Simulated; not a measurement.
# CH2N2: the cost of one run

Method: the levels named in each step.

## 1. Starting point

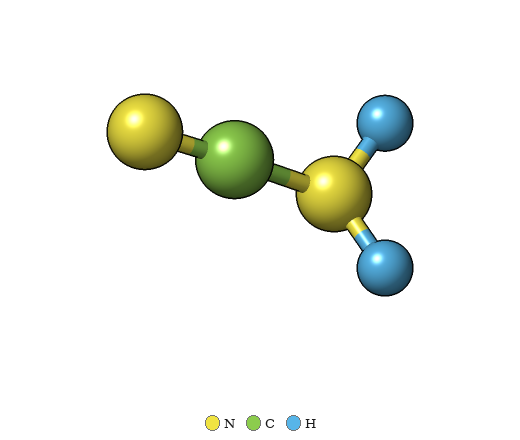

Start, viewed from a chosen angle; nitrogen yellow, carbon green, hydrogen blue.

Coordinates:

```xyz
5

N     1.2872   -0.0167    0.0626
C     0.1421   -0.0015    0.0192
N    -1.1721    0.0149   -0.1009
H    -1.6363    0.8739    0.1510
H    -1.6576   -0.8322    0.1539
```

## 2. A rough first relaxation, PBE-D4/def2-SVP

This run stands in another session on the same molecule. It ended at:

```xyz
5

N     1.3282   -0.0170    0.0698
C     0.1523   -0.0019    0.0113
N    -1.1836    0.0148   -0.1207
H    -1.6561    0.8783    0.1612
H    -1.6775   -0.8357    0.1640
```

## 3. Relaxation, PBE0-D4/def2-TZVPP

This run stands in another session on the same molecule. It ended at:

```xyz
5

N     1.2962   -0.0164    0.0762
C     0.1442   -0.0019    0.0068
N    -1.1836    0.0147   -0.1343
H    -1.6360    0.8635    0.1671
H    -1.6574   -0.8214    0.1698
```

## 4. Relaxation, CCSD(T)/cc-pV(T+d)Z

input.yaml

```yaml
crystal:
  periodic: [false, false, false]
  atoms:
    - { symbol: "N", position_ang: [1.29615006, -0.01642287, 0.07616122] }
    - { symbol: C, position_ang: [0.14422509, -0.00191812, 0.00681682] }
    - { symbol: "N", position_ang: [-1.18362825, 0.01468753, -0.13428172] }
    - { symbol: H, position_ang: [-1.63600598, 0.86345782, 0.16710885] }
    - { symbol: H, position_ang: [-1.65736092, -0.82136436, 0.16983484] }
basis:
  gaussian: { orbitals: "cc-pV(T+d)Z.json" }
correlation:
  method: ccsd_t
relax:
  f_tol: 0.002
  max_steps: 40
```

Started as:

```
$ dft run input.yaml --threads 4 --pin off --max-ram 10240MiB --backend cpu --events-out ev --progress --plain --runs-dir out
```

Q: Estimate wall time and peak memory on 4 threads of Oxide Virtual Turin-like (Zen 5), shared host.

About 3.4 min, with a peak of 0.97 GiB.
